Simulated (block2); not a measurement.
# SiH3Br (SMILES [SiH3]Br): DMRG/ANO-RCC-MB

Aim: the energy change on altering one bond length of SiH3Br at DMRG/ANO-RCC-MB, from 2 runs. Input form: a Python script.

The calculation is run with block2 0.5.4.

2 further runs of the same task are left out: 2 set aside as unsound or not needed.

**What is known from experiment.**

All values here refer to gaseous SiH₃Br and are taken from reference compilations.

Microwave spectroscopy gives the Si–Br bond length. One compilation lists 2.210 Å [4]; another lists 2.209 Å [3], an old value that is labelled as an equilibrium length but is probably an effective one. An effective length includes zero-point motion and would normally exceed the minimum-energy distance by a few thousandths of an ångström, more than the difference between the two entries.

Four of the molecule's six fundamentals, all from vibrational spectroscopy, are given here. The two Si–H stretches nearly coincide, with the symmetric ν₁ (a₁) at 2200 cm⁻¹ and the degenerate ν₄ (e) at 2196 cm⁻¹ [2]. The symmetric SiH₃ deformation ν₂ (a₁) lies at 930 cm⁻¹, and the Si–Br stretch ν₃ (a₁) at 430 cm⁻¹ [2]. These are observed transitions, not harmonic frequencies. Anharmonicity matters most for the Si–H stretches, whose harmonic wavenumbers lie higher by roughly 80 cm⁻¹, far more than the separation of ν₁ and ν₄.

Gas-phase measurement of the electric dipole moment gives a total of 1.33 ± 0.03 D [1].

Photoelectron spectroscopy of the gas gives a Si 2p binding energy of 108.0 eV [5], quoted as one energy for the 2p level as a whole.

Sources

[1] a printed reference work, on gas-phase electric dipole moments of inorganic molecules
[2] a printed reference work, on vibrational frequencies of small polyatomic molecules
[3] a printed reference work, on microwave rotational spectra and molecular bond lengths
[4] a printed reference work, on gas-phase molecular structures of inorganic molecules
[5] a printed reference work, on core-level binding energies from photoelectron spectroscopy

This is context; the session makes no direct comparison.

## 1. The system as given

SiH3Br has 5 atoms, charge 0, and is taken as a singlet. As SMILES, `[SiH3]Br`. The shape is that of a PBE0-D4/def2-TZVP optimisation.

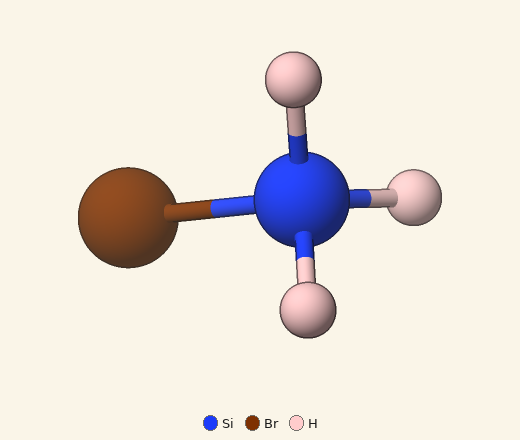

The structure, seen from a chosen angle (silicon blue, bromine brown, hydrogen pink).

## 2. The energy at DMRG/ANO-RCC-MB

mol.xyz reads:

```xyz
5
BrH3Si
Si    -0.147420     0.056100    -0.043220
Br     1.853020    -0.705130     0.543250
H     -1.064550    -0.105170     1.107850
H     -0.625550    -0.731350    -1.202270
H     -0.015510     1.485560    -0.405610
```

run_dmrg.py reads:

```python
import numpy as np
from pyscf import cc, dft, gto, mcscf, mp, scf
from pyblock2._pyscf.ao2mo import integrals as itg
from pyblock2.driver.core import DMRGDriver, SymmetryTypes
from scipy.stats import linregress

mol = gto.M(atom="mol.xyz", basis="ano-rcc-mb", charge=0, verbose=3, max_memory=2000)
print("nao                           : %d" % (mol.nao))
mf = scf.RHF(mol)
mf.conv_tol = 1e-10
mf.max_cycle = 200
mf.kernel()
if not mf.converged:
    mf = mf.newton().run(mf.mo_coeff, mf.mo_occ)
print(f"SCF energy                    : {mf.e_tot:.10f}")
ref = mf
pt = mp.MP2(ref, frozen=14).run()
mycc = cc.CCSD(ref, frozen=14)
mycc.max_cycle = 150
mycc.kernel()
print(f"MP2 total energy              : {pt.e_tot:.10f}")
if mycc.converged:
    print("E(CCSD)                       : %.10f" % (mycc.e_tot))
    print("E(CCSD(T))                    : %.10f" % (mycc.e_tot + mycc.ccsd_t()))
    print(f"T1                            : {mycc.get_t1_diagnostic():.4f}")
ks = dft.RKS(mol, xc="camb3lyp").set(conv_tol=1e-9, verbose=3).run()
if ks.converged:
    print(f"E(CAM-B3LYP)                  : {ks.e_tot:.8f}")
ks = dft.RKS(mol, xc="blyp").set(conv_tol=1e-9, verbose=3).run()
if ks.converged:
    print("E(BLYP)                       : %.8f" % (ks.e_tot))
ks = dft.RKS(mol, xc="r2scan").set(conv_tol=1e-9, verbose=3).run()
if ks.converged:
    print(f"E(r2SCAN)                     : {ks.e_tot:.8f}")
ks = dft.RKS(mol, xc="tpss").set(conv_tol=1e-9, verbose=3).run()
if ks.converged:
    print("E(TPSS)                       : %.8f" % (ks.e_tot))
occ_no, mo = mcscf.addons.make_natural_orbitals(mp.MP2(mf, frozen=14).run())
mf.mo_coeff = mo
ncas, n_elec, spin, ecore, h1e, g2e, orb_sym = itg.get_rhf_integrals(mf, ncore=14, ncas=16, pg_symm=False, g2e_symm=1)
dmrg = DMRGDriver(scratch="./tmp", symm_type=SymmetryTypes.SU2, stack_mem=1500 << 20, n_threads=1)
idx = dmrg.orbital_reordering(h1e, g2e, method="fiedler")
print("orbital order:", idx.tolist())
h1e = h1e[np.ix_(idx, idx)]
g2e = g2e[np.ix_(idx, idx, idx, idx)]
orb_sym = np.array(orb_sym)[idx]
dmrg.initialize_system(n_sites=ncas, n_elec=n_elec, spin=spin, orb_sym=orb_sym)
mpo = dmrg.get_qc_mpo(h1e=h1e, g2e=g2e, ecore=ecore, iprint=0)
psi = dmrg.get_random_mps(tag="GS", bond_dim=50, nroots=1)
bond_dims = [50] * 2 + [100] * 3
noises = [0.0001] * 2 + [1e-05] * 3 + [0]
thrds = [1e-07] * 5
e = dmrg.dmrg(mpo, psi, n_sweeps=11, tol=1e-07, bond_dims=bond_dims, noises=noises, thrds=thrds, iprint=2)
ms, dws, es = dmrg.get_dmrg_results()
print("discarded weight              : %.3e" % (dws[-1]))
print(f"final energy                  : {e:.10f}")
psi = dmrg.adjust_mps(psi, dot=2)[0]
back = [90, 75, 60, 45]
dmrg.dmrg(mpo, psi, n_sweeps=4 * len(back), tol=0, bond_dims=[m for m in back for _ in range(4)], noises=[0] * (4 * len(back)), thrds=[1e-9] * (4 * len(back)), iprint=1)
ms, dws, es = dmrg.get_dmrg_results()
ms, dws, es = ms[3::4], dws[3::4], np.array(es)[3::4, 0]
fit = linregress(dws, es)
print("bond dimensions               :", np.round(ms, 1).tolist())
print("DW(M)                         :", np.round(dws, 12).tolist())
print("energies at each M            :", np.round(es, 9).tolist())
print(f"E(DW -> 0)                    : {fit.intercept:.8f}")
print("extrapolation error           : %.3e" % (abs(fit.intercept - es.min()) / 5))
```

Command:

```
$ python run_dmrg.py
```

The log of the run:

```text
nao                           : 30
converged SCF energy = -2840.87593506702
SCF energy                    : -2840.8759350670
E(RMP2) = -2840.9162337573  E_corr = -0.0402986902805386
E(SCS-RMP2) = -2840.92271779124  E_corr = -0.0467827242210263
E(CCSD) = -2840.935313004273  E_corr = -0.05937793725706183
MP2 total energy              : -2840.9162337573
E(CCSD)                       : -2840.9353130043
CCSD(T) correction = -0.000618862328087108
E(CCSD(T))                    : -2840.9359318666
T1                            : 0.0036
converged SCF energy = -2843.48593229118
E(CAM-B3LYP)                  : -2843.48593229
converged SCF energy = -2843.40369853801
E(BLYP)                       : -2843.40369854
converged SCF energy = -2843.28424642786
E(r2SCAN)                     : -2843.28424643
converged SCF energy = -2843.27614627377
E(TPSS)                       : -2843.27614627
E(RMP2) = -2840.9162337573  E_corr = -0.0402986902805386
E(SCS-RMP2) = -2840.92271779124  E_corr = -0.0467827242210263
orbital order: [10, 11, 14, 13, 8, 12, 15, 9, 5, 7, 6, 2, 3, 4, 0, 1]
Environment initialization | Nsites =    16 | Center =     0
 INIT-R <-- Site =   13 ..  Bmem =   200 B Rmem =   200 B T = 0.00
 INIT-R <-- Site =   12 ..  Bmem = 5.56 KB Rmem = 5.56 KB T = 0.00
 INIT-R <-- Site =   11 ..  Bmem = 97.0 KB Rmem = 97.0 KB T = 0.00
 INIT-R <-- Site =   10 ..  Bmem = 1.43 MB Rmem =  258 KB T = 0.01
 INIT-R <-- Site =    9 ..  Bmem = 4.10 MB Rmem =  370 KB T = 0.03
 INIT-R <-- Site =    8 ..  Bmem = 6.05 MB Rmem =  512 KB T = 0.05
 INIT-R <-- Site =    7 ..  Bmem = 8.49 MB Rmem =  561 KB T = 0.08
 INIT-R <-- Site =    6 ..  Bmem = 9.40 MB Rmem =  693 KB T = 0.50
 INIT-R <-- Site =    5 ..  Bmem = 7.49 MB Rmem =  596 KB T = 0.11
 INIT-R <-- Site =    4 ..  Bmem = 6.39 MB Rmem =  390 KB T = 0.11
 INIT-R <-- Site =    3 ..  Bmem = 4.13 MB Rmem =  332 KB T = 0.10
 INIT-R <-- Site =    2 ..  Bmem = 3.44 MB Rmem =  250 KB T = 0.10
 INIT-R <-- Site =    1 ..  Bmem = 2.56 MB Rmem =  193 KB T = 0.09
 INIT-R <-- Site =    0 ..  Bmem = 1.57 MB Rmem =  114 KB T = 0.09
Time init sweep =        1.291 | MaxBmem = 9.40 MB | MaxRmem =  693 KB
 | Tread = 0.000 | Twrite = 0.007 | Tfpread = 0.000 | Tfpwrite = 0.004 | data = 4.27 MB | cpsd = 3.44 MB | Tasync = 0.000

Sweep =    0 | Direction =  forward | Bond dimension =   50 | Noise =  1.00e-04 | Dav threshold =  1.00e-07
 --> Site =    0-   1 .. Mmps =    3 Ndav =  10 E =  -2838.4064350800 Error = 0.00e+00 FLOPS = 1.27e+07 Tdav = 0.00 T = 0.04
 --> Site =    1-   2 .. Mmps =   10 Ndav =  14 E =  -2838.7002701215 Error = 0.00e+00 FLOPS = 1.18e+08 Tdav = 0.00 T = 0.09
 --> Site =    2-   3 .. Mmps =   35 Ndav =  18 E =  -2839.2594590898 Error = 0.00e+00 FLOPS = 4.23e+08 Tdav = 0.00 T = 0.09
 --> Site =    3-   4 .. Mmps =   50 Ndav =  20 E =  -2839.6101124400 Error = 2.56e-07 FLOPS = 1.27e+09 Tdav = 0.01 T = 0.12
 --> Site =    4-   5 .. Mmps =   50 Ndav =  13 E =  -2840.1459200471 Error = 2.30e-08 FLOPS = 1.53e+09 Tdav = 0.01 T = 0.14
 --> Site =    5-   6 .. Mmps =   50 Ndav =   9 E =  -2840.5925789612 Error = 1.43e-08 FLOPS = 1.49e+09 Tdav = 0.01 T = 0.16
 --> Site =    6-   7 .. Mmps =   50 Ndav =   5 E =  -2840.5991508322 Error = 1.13e-09 FLOPS = 1.33e+09 Tdav = 0.01 T = 0.16
 --> Site =    7-   8 .. Mmps =   50 Ndav =   4 E =  -2840.5994079515 Error = 6.65e-12 FLOPS = 1.32e+09 Tdav = 0.01 T = 0.55
 --> Site =    8-   9 .. Mmps =   50 Ndav =   4 E =  -2840.5997655665 Error = 1.51e-13 FLOPS = 1.40e+09 Tdav = 0.00 T = 0.30
 --> Site =    9-  10 .. Mmps =   50 Ndav =   4 E =  -2840.6000709625 Error = 8.88e-14 FLOPS = 1.71e+09 Tdav = 0.00 T = 0.10
 --> Site =   10-  11 .. Mmps =   50 Ndav =   3 E =  -2840.6000817753 Error = 3.73e-13 FLOPS = 2.00e+09 Tdav = 0.00 T = 0.07
 --> Site =   11-  12 .. Mmps =   50 Ndav =   2 E =  -2840.6000882748 Error = 1.76e-13 FLOPS = 2.16e+09 Tdav = 0.00 T = 0.04
 --> Site =   12-  13 .. Mmps =   50 Ndav =   1 E =  -2840.6000882748 Error = 1.50e-14 FLOPS = 1.34e+09 Tdav = 0.00 T = 0.02
 --> Site =   13-  14 .. Mmps =   40 Ndav =   1 E =  -2840.6000882748 Error = 2.02e-20 FLOPS = 8.21e+08 Tdav = 0.00 T = 0.02
 --> Site =   14-  15 .. Mmps =   13 Ndav =   1 E =  -2840.6000882748 Error = 2.85e-20 FLOPS = 2.46e+08 Tdav = 0.00 T = 0.00
Time elapsed =      1.916 | E =   -2840.6000882748 | DW = 2.56125e-07
Time sweep =        1.916 | 92.1 MFLOP/SWP
 | Dmem = 773 KB (1%) | Imem = 541 KB (94%) | Hmem = 18.5 MB | Wmem = 4.71 KB | Pmem = 77.1 KB
 | Tread = 0.011 | Twrite = 0.007 | Tfpread = 0.009 | Tfpwrite = 0.005 | Tmporead = 0.000
 | data = 4.69 MB | cpsd = 3.72 MB | Tasync = 0.000
 | Trot = 0.021 | Tctr = 0.001 | Tint = 0.001 | Tmid = 0.000 | Tdctr = 0.008 | Tdiag = 0.006 | Tinfo = 0.025
 | Teff = 1.755 | Tprt = 0.016 | Teig = 0.070 | Tblk = 1.859 | Tmve = 0.057 | Tdm = 0.001 | Tsplt = 0.004 | Tsvd = 0.000 | Torth = 0.000

[... 3 lines left out ...]
 <-- Site =   12-  13 .. Mmps =   22 Ndav =   1 E =  -2840.6000882748 Error = 0.00e+00 FLOPS = 1.30e+09 Tdav = 0.00 T = 0.02
[... 2 lines left out ...]
 <-- Site =    9-  10 .. Mmps =   50 Ndav =   2 E =  -2840.6000889720 Error = 7.38e-12 FLOPS = 3.19e+09 Tdav = 0.01 T = 0.08
[... 2 lines left out ...]
 <-- Site =    6-   7 .. Mmps =   50 Ndav =   5 E =  -2840.6004096374 Error = 3.10e-08 FLOPS = 3.70e+09 Tdav = 0.04 T = 0.14
[... 2 lines left out ...]
 <-- Site =    3-   4 .. Mmps =   50 Ndav =   9 E =  -2840.9356610370 Error = 3.14e-06 FLOPS = 3.44e+09 Tdav = 0.03 T = 0.07
[... 2 lines left out ...]
 <-- Site =    0-   1 .. Mmps =   31 Ndav =   1 E =  -2840.9356565938 Error = 7.40e-21 FLOPS = 3.47e+08 Tdav = 0.00 T = 0.01
[... 11 lines left out ...]
 --> Site =    2-   3 .. Mmps =   35 Ndav =   1 E =  -2840.9356565938 Error = 0.00e+00 FLOPS = 1.88e+09 Tdav = 0.00 T = 0.02
[... 2 lines left out ...]
 --> Site =    5-   6 .. Mmps =  100 Ndav =   5 E =  -2840.9361258242 Error = 2.98e-07 FLOPS = 3.83e+09 Tdav = 0.12 T = 0.27
[... 2 lines left out ...]
 --> Site =    8-   9 .. Mmps =  100 Ndav =   3 E =  -2840.9361618987 Error = 1.86e-11 FLOPS = 3.77e+09 Tdav = 0.05 T = 0.65
[... 2 lines left out ...]
 --> Site =   11-  12 .. Mmps =  100 Ndav =   1 E =  -2840.9361619199 Error = 2.84e-15 FLOPS = 2.63e+09 Tdav = 0.00 T = 0.07
[... 2 lines left out ...]
 --> Site =   14-  15 .. Mmps =   19 Ndav =   1 E =  -2840.9361619199 Error = 9.99e-21 FLOPS = 4.25e+08 Tdav = 0.00 T = 0.01
[... 11 lines left out ...]
 <-- Site =   12-  13 .. Mmps =   29 Ndav =   1 E =  -2840.9361619199 Error = 4.75e-21 FLOPS = 2.01e+09 Tdav = 0.00 T = 0.04
[... 2 lines left out ...]
 <-- Site =    9-  10 .. Mmps =  100 Ndav =   1 E =  -2840.9361619199 Error = 1.12e-13 FLOPS = 3.41e+09 Tdav = 0.02 T = 0.19
[... 2 lines left out ...]
 <-- Site =    6-   7 .. Mmps =  100 Ndav =   2 E =  -2840.9361619602 Error = 3.97e-09 FLOPS = 4.48e+09 Tdav = 0.12 T = 0.40
[... 2 lines left out ...]
 <-- Site =    3-   4 .. Mmps =  100 Ndav =   2 E =  -2840.9361727105 Error = 7.35e-08 FLOPS = 3.57e+09 Tdav = 0.01 T = 0.11
[... 2 lines left out ...]
 <-- Site =    0-   1 .. Mmps =   57 Ndav =   1 E =  -2840.9361726344 Error = 8.46e-21 FLOPS = 7.18e+08 Tdav = 0.00 T = 0.01
[... 11 lines left out ...]
 --> Site =    2-   3 .. Mmps =   35 Ndav =   1 E =  -2840.9361726344 Error = 0.00e+00 FLOPS = 2.48e+09 Tdav = 0.00 T = 0.05
[... 2 lines left out ...]
 --> Site =    5-   6 .. Mmps =  100 Ndav =   3 E =  -2840.9361753204 Error = 6.63e-07 FLOPS = 4.46e+09 Tdav = 0.15 T = 0.37
[... 2 lines left out ...]
 --> Site =    8-   9 .. Mmps =  100 Ndav =   1 E =  -2840.9361732349 Error = 1.48e-11 FLOPS = 4.01e+09 Tdav = 0.03 T = 0.66
[... 2 lines left out ...]
 --> Site =   11-  12 .. Mmps =  100 Ndav =   1 E =  -2840.9361732348 Error = 3.15e-15 FLOPS = 2.77e+09 Tdav = 0.00 T = 0.07
[... 2 lines left out ...]
 --> Site =   14-  15 .. Mmps =   22 Ndav =   1 E =  -2840.9361732348 Error = 8.38e-21 FLOPS = 4.18e+08 Tdav = 0.00 T = 0.01
[... 11 lines left out ...]
 <-- Site =   12-  13 .. Mmps =   24 Ndav =   1 E =  -2840.9361732348 Error = 5.95e-21 FLOPS = 1.93e+09 Tdav = 0.00 T = 0.04
[... 2 lines left out ...]
 <-- Site =    9-  10 .. Mmps =   67 Ndav =   1 E =  -2840.9361732348 Error = 3.96e-24 FLOPS = 3.49e+09 Tdav = 0.01 T = 0.12
[... 2 lines left out ...]
 <-- Site =    6-   7 .. Mmps =  100 Ndav =   2 E =  -2840.9361732746 Error = 1.67e-09 FLOPS = 4.45e+09 Tdav = 0.13 T = 0.35
 <-- Site =    5-   6 .. Mmps =  100 Ndav =   4 E =  -2840.9361753604 Error = 5.75e-07 FLOPS = 4.47e+09 Tdav = 0.19 T = 0.37
 <-- Site =    4-   5 .. Mmps =  100 Ndav =   4 E =  -2840.9361773058 Error = 1.43e-06 FLOPS = 4.35e+09 Tdav = 0.13 T = 0.28
 <-- Site =    3-   4 .. Mmps =  100 Ndav =   2 E =  -2840.9361736069 Error = 6.05e-10 FLOPS = 3.59e+09 Tdav = 0.01 T = 0.10
 <-- Site =    2-   3 .. Mmps =  100 Ndav =   1 E =  -2840.9361736053 Error = 1.71e-19 FLOPS = 2.60e+09 Tdav = 0.00 T = 0.05
 <-- Site =    1-   2 .. Mmps =   64 Ndav =   1 E =  -2840.9361736053 Error = 6.07e-20 FLOPS = 1.64e+09 Tdav = 0.00 T = 0.04
 <-- Site =    0-   1 .. Mmps =   35 Ndav =   1 E =  -2840.9361736053 Error = 7.85e-21 FLOPS = 5.81e+08 Tdav = 0.00 T = 0.01
[... 8 lines left out ...]
Sweep =    6 | Direction =  forward | Bond dimension =  100 | Noise =  0.00e+00 | Dav threshold =  1.00e-08
 --> Site =    0-   1 .. Mmps =    3 Ndav =   1 E =  -2840.9361736053 Error = 0.00e+00 FLOPS = 5.68e+08 Tdav = 0.00 T = 0.00
 --> Site =    1-   2 .. Mmps =   10 Ndav =   1 E =  -2840.9361736053 Error = 0.00e+00 FLOPS = 1.66e+09 Tdav = 0.00 T = 0.03
 --> Site =    2-   3 .. Mmps =   35 Ndav =   1 E =  -2840.9361736053 Error = 0.00e+00 FLOPS = 2.57e+09 Tdav = 0.00 T = 0.04
 --> Site =    3-   4 .. Mmps =  100 Ndav =   1 E =  -2840.9361736053 Error = 1.54e-19 FLOPS = 3.72e+09 Tdav = 0.01 T = 0.08
 --> Site =    4-   5 .. Mmps =  100 Ndav =   4 E =  -2840.9361773376 Error = 1.43e-06 FLOPS = 4.38e+09 Tdav = 0.14 T = 0.27
 --> Site =    5-   6 .. Mmps =  100 Ndav =   4 E =  -2840.9361755532 Error = 5.74e-07 FLOPS = 4.47e+09 Tdav = 0.20 T = 0.39
 --> Site =    6-   7 .. Mmps =  100 Ndav =   2 E =  -2840.9361736063 Error = 1.94e-09 FLOPS = 4.49e+09 Tdav = 0.13 T = 0.36
 --> Site =    7-   8 .. Mmps =  100 Ndav =   1 E =  -2840.9361735959 Error = 3.89e-17 FLOPS = 4.35e+09 Tdav = 0.05 T = 0.62
 --> Site =    8-   9 .. Mmps =  100 Ndav =   1 E =  -2840.9361735959 Error = 3.56e-18 FLOPS = 4.14e+09 Tdav = 0.03 T = 0.67
 --> Site =    9-  10 .. Mmps =   99 Ndav =   1 E =  -2840.9361735959 Error = 8.20e-21 FLOPS = 3.64e+09 Tdav = 0.01 T = 0.15
 --> Site =   10-  11 .. Mmps =   68 Ndav =   1 E =  -2840.9361735959 Error = 1.04e-20 FLOPS = 3.26e+09 Tdav = 0.01 T = 0.10
 --> Site =   11-  12 .. Mmps =   51 Ndav =   1 E =  -2840.9361735959 Error = 9.60e-21 FLOPS = 2.58e+09 Tdav = 0.00 T = 0.04
 --> Site =   12-  13 .. Mmps =   25 Ndav =   1 E =  -2840.9361735959 Error = 5.18e-21 FLOPS = 1.60e+09 Tdav = 0.00 T = 0.02
 --> Site =   13-  14 .. Mmps =   10 Ndav =   1 E =  -2840.9361735959 Error = 3.58e-22 FLOPS = 4.95e+08 Tdav = 0.00 T = 0.01
 --> Site =   14-  15 .. Mmps =    4 Ndav =   1 E =  -2840.9361735959 Error = 3.62e-23 FLOPS = 2.61e+07 Tdav = 0.00 T = 0.00
Time elapsed =     17.492 | E =   -2840.9361773376 | DE = -3.19e-08 | DW = 1.43417e-06
Time sweep =        2.794 | 2.33 GFLOP/SWP
 | Dmem = 3.60 MB (5%) | Imem = 95.1 KB (97%) | Hmem = 62.8 MB | Wmem = 103 KB | Pmem = 0 B
 | Tread = 0.036 | Twrite = 0.018 | Tfpread = 0.034 | Tfpwrite = 0.016 | Tmporead = 0.000
 | data = 15.2 MB | cpsd = 11.8 MB | Tasync = 0.000
 | Trot = 0.110 | Tctr = 0.001 | Tint = 0.001 | Tmid = 0.000 | Tdctr = 0.021 | Tdiag = 0.012 | Tinfo = 0.030
 | Teff = 2.012 | Tprt = 0.000 | Teig = 0.572 | Tblk = 2.629 | Tmve = 0.163 | Tdm = 0.001 | Tsplt = 0.011 | Tsvd = 0.000 | Torth = 0.000

discarded weight              : 1.434e-06
final energy                  : -2840.9361773376

Sweep =    0 | Direction = backward | Bond dimension =   90 | Noise =  0.00e+00 | Dav threshold =  1.00e-09
Time elapsed =      2.909 | E =   -2840.9361759537 | DW = 2.48487e-06

Sweep =    1 | Direction =  forward | Bond dimension =   90 | Noise =  0.00e+00 | Dav threshold =  1.00e-09
Time elapsed =      5.593 | E =   -2840.9361757549 | DE = 1.99e-07 | DW = 2.42587e-06

Sweep =    2 | Direction = backward | Bond dimension =   90 | Noise =  0.00e+00 | Dav threshold =  1.00e-09
Time elapsed =      8.262 | E =   -2840.9361757287 | DE = 2.62e-08 | DW = 2.41210e-06

Sweep =    3 | Direction =  forward | Bond dimension =   90 | Noise =  0.00e+00 | Dav threshold =  1.00e-09
Time elapsed =     10.941 | E =   -2840.9361757277 | DE = 9.93e-10 | DW = 2.41121e-06

Sweep =    4 | Direction = backward | Bond dimension =   75 | Noise =  0.00e+00 | Dav threshold =  1.00e-09
Time elapsed =     13.271 | E =   -2840.9361726474 | DE = 3.08e-06 | DW = 5.13537e-06

Sweep =    5 | Direction =  forward | Bond dimension =   75 | Noise =  0.00e+00 | Dav threshold =  1.00e-09
Time elapsed =     15.395 | E =   -2840.9361710809 | DE = 1.57e-06 | DW = 4.91769e-06

Sweep =    6 | Direction = backward | Bond dimension =   75 | Noise =  0.00e+00 | Dav threshold =  1.00e-09
Time elapsed =     17.470 | E =   -2840.9361709809 | DE = 1.00e-07 | DW = 4.84532e-06

Sweep =    7 | Direction =  forward | Bond dimension =   75 | Noise =  0.00e+00 | Dav threshold =  1.00e-09
Time elapsed =     19.601 | E =   -2840.9361709808 | DE = 1.12e-10 | DW = 4.84531e-06

Sweep =    8 | Direction = backward | Bond dimension =   60 | Noise =  0.00e+00 | Dav threshold =  1.00e-09
Time elapsed =     21.384 | E =   -2840.9361649741 | DE = 6.01e-06 | DW = 1.11140e-05

Sweep =    9 | Direction =  forward | Bond dimension =   60 | Noise =  0.00e+00 | Dav threshold =  1.00e-09
Time elapsed =     22.923 | E =   -2840.9361598512 | DE = 5.12e-06 | DW = 1.06218e-05

Sweep =   10 | Direction = backward | Bond dimension =   60 | Noise =  0.00e+00 | Dav threshold =  1.00e-09
Time elapsed =     24.414 | E =   -2840.9361590848 | DE = 7.66e-07 | DW = 1.02338e-05

Sweep =   11 | Direction =  forward | Bond dimension =   60 | Noise =  0.00e+00 | Dav threshold =  1.00e-09
Time elapsed =     25.948 | E =   -2840.9361590871 | DE = -2.33e-09 | DW = 1.02347e-05

Sweep =   12 | Direction = backward | Bond dimension =   45 | Noise =  0.00e+00 | Dav threshold =  1.00e-09
Time elapsed =     27.203 | E =   -2840.9361449910 | DE = 1.41e-05 | DW = 2.31461e-05

Sweep =   13 | Direction =  forward | Bond dimension =   45 | Noise =  0.00e+00 | Dav threshold =  1.00e-09
Time elapsed =     28.336 | E =   -2840.9361190273 | DE = 2.60e-05 | DW = 2.01268e-05

Sweep =   14 | Direction = backward | Bond dimension =   45 | Noise =  0.00e+00 | Dav threshold =  1.00e-09
Time elapsed =     29.429 | E =   -2840.9361212770 | DE = -2.25e-06 | DW = 1.97220e-05

Sweep =   15 | Direction =  forward | Bond dimension =   45 | Noise =  0.00e+00 | Dav threshold =  1.00e-09
Time elapsed =     30.549 | E =   -2840.9361212782 | DE = -1.26e-09 | DW = 1.97182e-05

bond dimensions               : [90, 75, 60, 45]
DW(M)                         : [2.411207e-06, 4.845305e-06, 1.0234742e-05, 1.9718246e-05]
energies at each M            : [-2840.936175728, -2840.936170981, -2840.936159087, -2840.936121278]
E(DW -> 0)                    : -2840.93618633
extrapolation error           : 2.120e-06
```

It took 82 s on 1 thread of Arm Neoverse V2, shared host; peak memory 0.36 GiB.

(Continued in part 2 of 2.)
